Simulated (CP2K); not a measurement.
# A workflow on SF2 (sulfur difluoride), part 2 of 4

CP2K 2026.2. The steps go on from the part before.

## 3. The excited states at HSE06/DZVP-MOLOPT-PBE0-GTH (core potential, admm exchange PBEX, admm type ADMM2, dipole form LENGTH) (run 6)

The input, molecule.xyz:

```xyz
3

F      0.440140     1.116450     0.365400
S     -0.601990     0.126530    -0.315250
F      0.161840    -1.242970    -0.050150
```

The input, job.inp:

```
&GLOBAL
   PROJECT_NAME job
   RUN_TYPE ENERGY
   PRINT_LEVEL MEDIUM
&END GLOBAL

&FORCE_EVAL
   METHOD QS
   &DFT
      BASIS_SET_FILE_NAME BASIS_MOLOPT_UZH
      BASIS_SET_FILE_NAME BASIS_ADMM_UZH
      POTENTIAL_FILE_NAME POTENTIAL_UZH
      &QS
         METHOD GPW
         EPS_DEFAULT 1.0E-10
      &END QS
      &MGRID
         CUTOFF 450
         REL_CUTOFF 50
         NGRIDS 4
      &END MGRID
      &POISSON
         PERIODIC NONE
         POISSON_SOLVER WAVELET
      &END POISSON
      &SCF
         SCF_GUESS ATOMIC
         EPS_SCF 1.0E-06
         MAX_SCF 150
         &DIAGONALIZATION
            ALGORITHM STANDARD
         &END DIAGONALIZATION
         &MIXING
            METHOD DIRECT_P_MIXING
            ALPHA 0.4
         &END MIXING
      &END SCF
      &XC
         &XC_FUNCTIONAL
            &HYB_GGA_XC_HSE06
            &END HYB_GGA_XC_HSE06
         &END XC_FUNCTIONAL
         &HF
            FRACTION 0.25
            &SCREENING
               EPS_SCHWARZ 1.0E-09
            &END SCREENING
            &INTERACTION_POTENTIAL
               POTENTIAL_TYPE SHORTRANGE
               OMEGA 0.11
            &END INTERACTION_POTENTIAL
            &MEMORY
               MAX_MEMORY 1750
            &END MEMORY
         &END HF
      &END XC
      &AUXILIARY_DENSITY_MATRIX_METHOD
         ADMM_TYPE ADMM2
         EXCH_CORRECTION_FUNC PBEX
      &END AUXILIARY_DENSITY_MATRIX_METHOD
      &PRINT
         &MOMENTS
            PERIODIC F
            REFERENCE COM
            MAX_MOMENT 1
         &END MOMENTS
         &MO ON
            ENERGIES T
            OCCUPATION_NUMBERS T
            NDIGITS 6
            &EACH
               QS_SCF 0
            &END EACH
            ADD_LAST NUMERIC
         &END MO
         &HIRSHFELD OFF
         &END HIRSHFELD
      &END PRINT
   &END DFT
   &SUBSYS
      &CELL
         ABC 9.4 9.4 9.4
         PERIODIC NONE
      &END CELL
      &TOPOLOGY
         COORD_FILE_NAME molecule.xyz
         COORD_FILE_FORMAT XYZ
         &CENTER_COORDINATES
         &END CENTER_COORDINATES
      &END TOPOLOGY
      &KIND F
         BASIS_SET ORB DZVP-MOLOPT-PBE0-GTH-q7
         BASIS_SET AUX_FIT admm-dzp-q7
         POTENTIAL GTH-PBE0-q7
      &END KIND
      &KIND S
         BASIS_SET ORB DZVP-MOLOPT-PBE0-GTH-q6
         BASIS_SET AUX_FIT admm-dzp-q6
         POTENTIAL GTH-PBE0-q6
      &END KIND
   &END SUBSYS
   &PROPERTIES
      &TDDFPT
         NSTATES 4
         MAX_ITER 50
         CONVERGENCE [eV] 1.0E-04
         &DIPOLE_MOMENTS
            DIPOLE_FORM LENGTH
         &END DIPOLE_MOMENTS
      &END TDDFPT
   &END PROPERTIES
&END FORCE_EVAL
```

On the command line:

```bash
$ OMP_NUM_THREADS=2 cp2k.psmp job.inp > job.out
```

Log:

```text
CP2K| version string:                                       CP2K version 2026.2
 CP2K| Input file name                                                   job.inp

 GLOBAL| Basis set file name                                    BASIS_MOLOPT_UZH
 GLOBAL| Potential file name                                       POTENTIAL_UZH
 GLOBAL| Coordinate file name                                       molecule.xyz
 GLOBAL| Method name                                                        CP2K
 GLOBAL| Project name                                                        job
 GLOBAL| Run type                                                         ENERGY
 GLOBAL| FFT library                                                       FFTW3
 GLOBAL| Diagonalization library                                       ScaLAPACK
 GLOBAL| Global print level                                               MEDIUM
 GLOBAL| Total number of message passing processes                             1
 GLOBAL| Number of threads for this process                                    2
 GLOBAL| CPU model name                                                  UNKNOWN

 CELL| Volume [angstrom^3]:                                           830.584000
 CELL| Vector a [angstrom]:       9.400     0.000     0.000   |a| =     9.400000
 CELL| Vector b [angstrom]:       0.000     9.400     0.000   |b| =     9.400000
 CELL| Vector c [angstrom]:       0.000     0.000     9.400   |c| =     9.400000
 CELL| Angle (b,c), alpha [degree]:                                    90.000000
 CELL| Angle (a,c), beta  [degree]:                                    90.000000
 CELL| Angle (a,b), gamma [degree]:                                    90.000000
 CELL| Numerically orthorhombic:                                             YES
 CELL| Periodicity                                                          NONE

 GENERATE|  Preliminary Number of Bonds generated:                             0
 GENERATE|  Achieved consistency in connectivity generation.

 DFT| Spin restricted Kohn-Sham (RKS) calculation                            RKS
 DFT| Multiplicity                                                             1
 DFT| Number of spin states                                                    1
 DFT| Charge                                                                   0
 DFT| Self-interaction correction (SIC)                                       NO
 DFT| Cutoffs: density                                              1.000000E-10
 DFT|          gradient                                             1.000000E-10
 DFT|          tau                                                  1.000000E-10
 DFT|          cutoff_smoothing_range                               0.000000E+00
 DFT| XC density smoothing                                                  NONE
 DFT| XC derivatives                                                          PW

 FUNCTIONAL| HYB_GGA_XC_HSE06:
 FUNCTIONAL| {scale=1.000, spin-unpolarized}

 QS| Method:                                                                 GPW
 QS| Density plane wave grid type                        NON-SPHERICAL FULLSPACE
 QS| Number of grid levels:                                                    4
 QS| Density cutoff [a.u.]:                                                225.0
 QS| Multi grid cutoff [a.u.]: 1) grid level                               225.0
 QS|                           2) grid level                                75.0
 QS|                           3) grid level                                25.0
 QS|                           4) grid level                                 8.3
 QS| Grid level progression factor:                                          3.0
 QS| Relative density cutoff [a.u.]:                                        25.0
 QS| Interaction thresholds: eps_pgf_orb:                                1.0E-05
 QS|                         eps_filter_matrix:                          0.0E+00
 QS|                         eps_core_charge:                            1.0E-12
 QS|                         eps_rho_gspace:                             1.0E-10
 QS|                         eps_rho_rspace:                             1.0E-10
 QS|                         eps_gvg_rspace:                             1.0E-05
 QS|                         eps_ppl:                                    1.0E-02
 QS|                         eps_ppnl:                                   1.0E-07

 ADMM| Specific ADMM type specified                                        ADMM2
 ADMM| Density matrix purification method                                   NONE
 ADMM| Orbital projection on ADMM basis
 ADMM| eps_filter                                                0.000000000
 ADMM| Exchange functional in correction term                               PBEX

 ATOMIC KIND INFORMATION

  1. Atomic kind: F                                     Number of atoms:       2

     Orbital Basis Set                                   DZVP-MOLOPT-PBE0-GTH-q7

       Number of orbital shell sets:                                           1
       Number of orbital shells:                                               5
       Number of primitive Cartesian functions:                                5
       Number of Cartesian basis functions:                                   14
       Number of spherical basis functions:                                   13
       Norm type:                                                              2

     Auxiliary Fit Basis Set                                         admm-dzp-q7

[... 140 lines left out ...]
  Step     Update method      Time    Convergence         Total energy    Change
[... 17 lines left out ...]
  *** SCF run converged in    14 steps ***
[... 8 lines left out ...]
  Core Hamiltonian energy:                                     41.73490017322964
  Hartree energy:                                              66.31672050772148
  Exchange-correlation energy:                                 -9.31788619143345
  Hartree-Fock Exchange energy:                                -2.15268712518579
[... 1 line left out ...]
  Total energy:                                               -58.54763750627107
[... 27 lines left out ...]
  Dipoles are based on the traditional operator.
  Dipole moment [Debye]
[... 20 lines left out ...]
 TDDFPT| Davidson iteration convergence                                0.367E-05
[... 22 lines left out ...]
          Step            Time         Convergence           Conv. states
[... 2 lines left out ...]
    State    Exc. energy (eV)      Convergence (eV)
[... 7 lines left out ...]
    State    Exc. energy (eV)      Convergence (eV)
[... 5 lines left out ...]
             2             4.8          5.3277E-02                      0

    State    Exc. energy (eV)      Convergence (eV)
        1       3.3779707            -3.8109E-04
        2       4.9240168            -1.8315E-03
        3       9.0365444            -1.2427E-02
        4       9.2565154            -5.1128E-01

             3             4.8          1.8789E-02                      0

    State    Exc. energy (eV)      Convergence (eV)
        1       3.3779680            -2.6419E-06
        2       4.9240040            -1.2739E-05
        3       9.0361120            -4.3237E-04
        4       9.2372133            -1.9302E-02

             4             4.8          7.0934E-04                      2

    State    Exc. energy (eV)      Convergence (eV)
        1       3.3779680            -7.9380E-09
        2       4.9240039            -9.9722E-08
        3       9.0360908            -2.1177E-05
        4       9.2361284            -1.0850E-03

             5             4.6          3.9872E-05                      3

    State    Exc. energy (eV)      Convergence (eV)
        1       3.3779680            -1.9275E-11
        2       4.9240039            -1.8640E-09
        3       9.0360896            -1.2145E-06
        4       9.2361127            -1.5684E-05

             6             4.4          5.7636E-07                      4

 -------------------------------------------------------------------------------
 -  TDDFPT run converged in 6 iteration(s)
 -------------------------------------------------------------------------------

 R-TDDFPT states of multiplicity 1
 Transition dipoles calculated using length formulation

         State    Excitation        Transition dipole (a.u.)        Oscillator
         number   energy (eV)       x           y           z     strength (a.u.)
         ------------------------------------------------------------------------
 TDDFPT|      1       3.37797  -5.8682E-05  6.4058E-05  2.4301E-05   6.73458E-10
 TDDFPT|      2       4.92400   1.4142E-01  2.8864E-02 -2.5844E-01   1.05708E-02
 TDDFPT|      3       9.03609   1.2438E-01 -2.5531E-02  6.5079E-02   4.50672E-03
 TDDFPT|      4       9.23611  -5.4800E-02 -4.5988E-01 -8.1434E-02   5.00369E-02

 TDDFPT : CheckSum E =   0.52309819E+00

 TDDFPT : CheckSum F =   0.51339518E-01

 -------------------------------------------------------------------------------
 -                            Excitation analysis                              -
 -------------------------------------------------------------------------------
        State             Occupied              Virtual             Excitation
        number             orbital              orbital             amplitude
 -------------------------------------------------------------------------------
             1   3.37797 eV
                                10                   11               0.999274
             2   4.92400 eV
                                10                   12              -0.993630
                                 6                   12               0.056546
             3   9.03609 eV
                                 8                   11               0.983091
                                 9                   12               0.138148
                                 5                   12              -0.087645
                                 4                   11               0.063786
             4   9.23611 eV
                                 9                   11              -0.826208
                                 8                   12               0.524066
                                 5                   11              -0.130589
                                10                   15              -0.115054
                                 4                   12               0.077759
 -------------------------------------------------------------------------------

 -------------------------------------------------------------------------------
 -                            Natural Orbital analysis                         -
 -------------------------------------------------------------------------------
   STATE NR.      1             3.37797 eV
     Particle-Hole state: 1   Spin:1     Eigenvalue: 0.99905   Sum Eigv: 0.99905
   STATE NR.      2             4.92400 eV
     Particle-Hole state: 1   Spin:1     Eigenvalue: 0.99528   Sum Eigv: 0.99528
   STATE NR.      3             9.03609 eV
     Particle-Hole state: 1   Spin:1     Eigenvalue: 0.97121   Sum Eigv: 0.97121
     Particle-Hole state: 2   Spin:1     Eigenvalue: 0.02722   Sum Eigv: 0.99843
   STATE NR.      4             9.23611 eV
     Particle-Hole state: 1   Spin:1     Eigenvalue: 0.70101   Sum Eigv: 0.70101
     Particle-Hole state: 2   Spin:1     Eigenvalue: 0.28271   Sum Eigv: 0.98373
 -------------------------------------------------------------------------------

 ENERGY| Total FORCE_EVAL ( QS ) energy [hartree]            -58.547637506271066

 MEMORY| Estimated peak process memory [MiB]                                1463

 -------------------------------------------------------------------------------
 ----                             MULTIGRID INFO                            ----
 -------------------------------------------------------------------------------
 count for grid        1:           4574          cutoff [a.u.]          225.00
 count for grid        2:           3040          cutoff [a.u.]           75.00
 count for grid        3:           1486          cutoff [a.u.]           25.00
 count for grid        4:            363          cutoff [a.u.]            8.33
 total gridlevel count  :           9463

 -------------------------------------------------------------------------------
 -                                                                             -
 -                                T I M I N G                                  -
 -                                                                             -
 -------------------------------------------------------------------------------
 SUBROUTINE                       CALLS  ASD         SELF TIME        TOTAL TIME
                                MAXIMUM       AVERAGE  MAXIMUM  AVERAGE  MAXIMUM
 CP2K                                 1  1.0    0.045    0.045   61.193   61.193
 qs_energies                          1  2.0    0.000    0.000   60.571   60.571
 qs_energies_properties               1  3.0    0.000    0.000   30.352   30.352
 tddfpt                               1  4.0    0.000    0.000   30.352   30.352
 tddfpt_energies                      1  5.0    0.000    0.000   30.348   30.348
 scf_env_do_scf                       1  3.0    0.000    0.000   30.005   30.005
 scf_env_do_scf_inner_loop           14  4.0    0.001    0.001   30.005   30.005
 qs_ks_update_qs_env                 14  5.0    0.000    0.000   28.948   28.948
 rebuild_ks_matrix                   14  6.0    0.000    0.000   28.947   28.947
 qs_ks_build_kohn_sham_matrix        14  7.0    0.002    0.002   28.947   28.947
 fft_wrap_pw1pw2                   1354 11.3    0.028    0.028   28.515   28.515
 tddfpt_davidson_solver               1  6.0    0.001    0.001   28.071   28.071
 tddfpt_compute_Aop_evects            6  7.0    0.000    0.000   28.042   28.042
 fft_wrap_pw1pw2_230                889 12.4    0.749    0.749   27.536   27.536
 fhxc_kernel                          6  8.0    0.003    0.003   27.473   27.473
 -------------------------------------------------------------------------------

 -------------------------------------------------------------------------------
```

Run time: 62 s. Hardware: 2 threads of Arm Neoverse V1, shared host; peak memory 1.5 GiB.

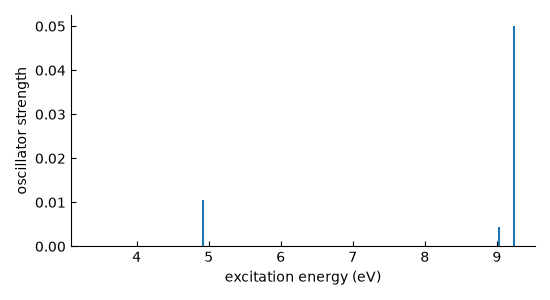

Vertical excitations as sticks.

The roots found:

| excited state | energy (eV) | strength |
| --- | --- | --- |
| 1 | 3.378 | 0.0000 |
| 2 | 4.924 | 0.0106 |
| 3 | 9.036 | 0.0045 |
| 4 | 9.236 | 0.0500 |

[end of part 2 of 4]
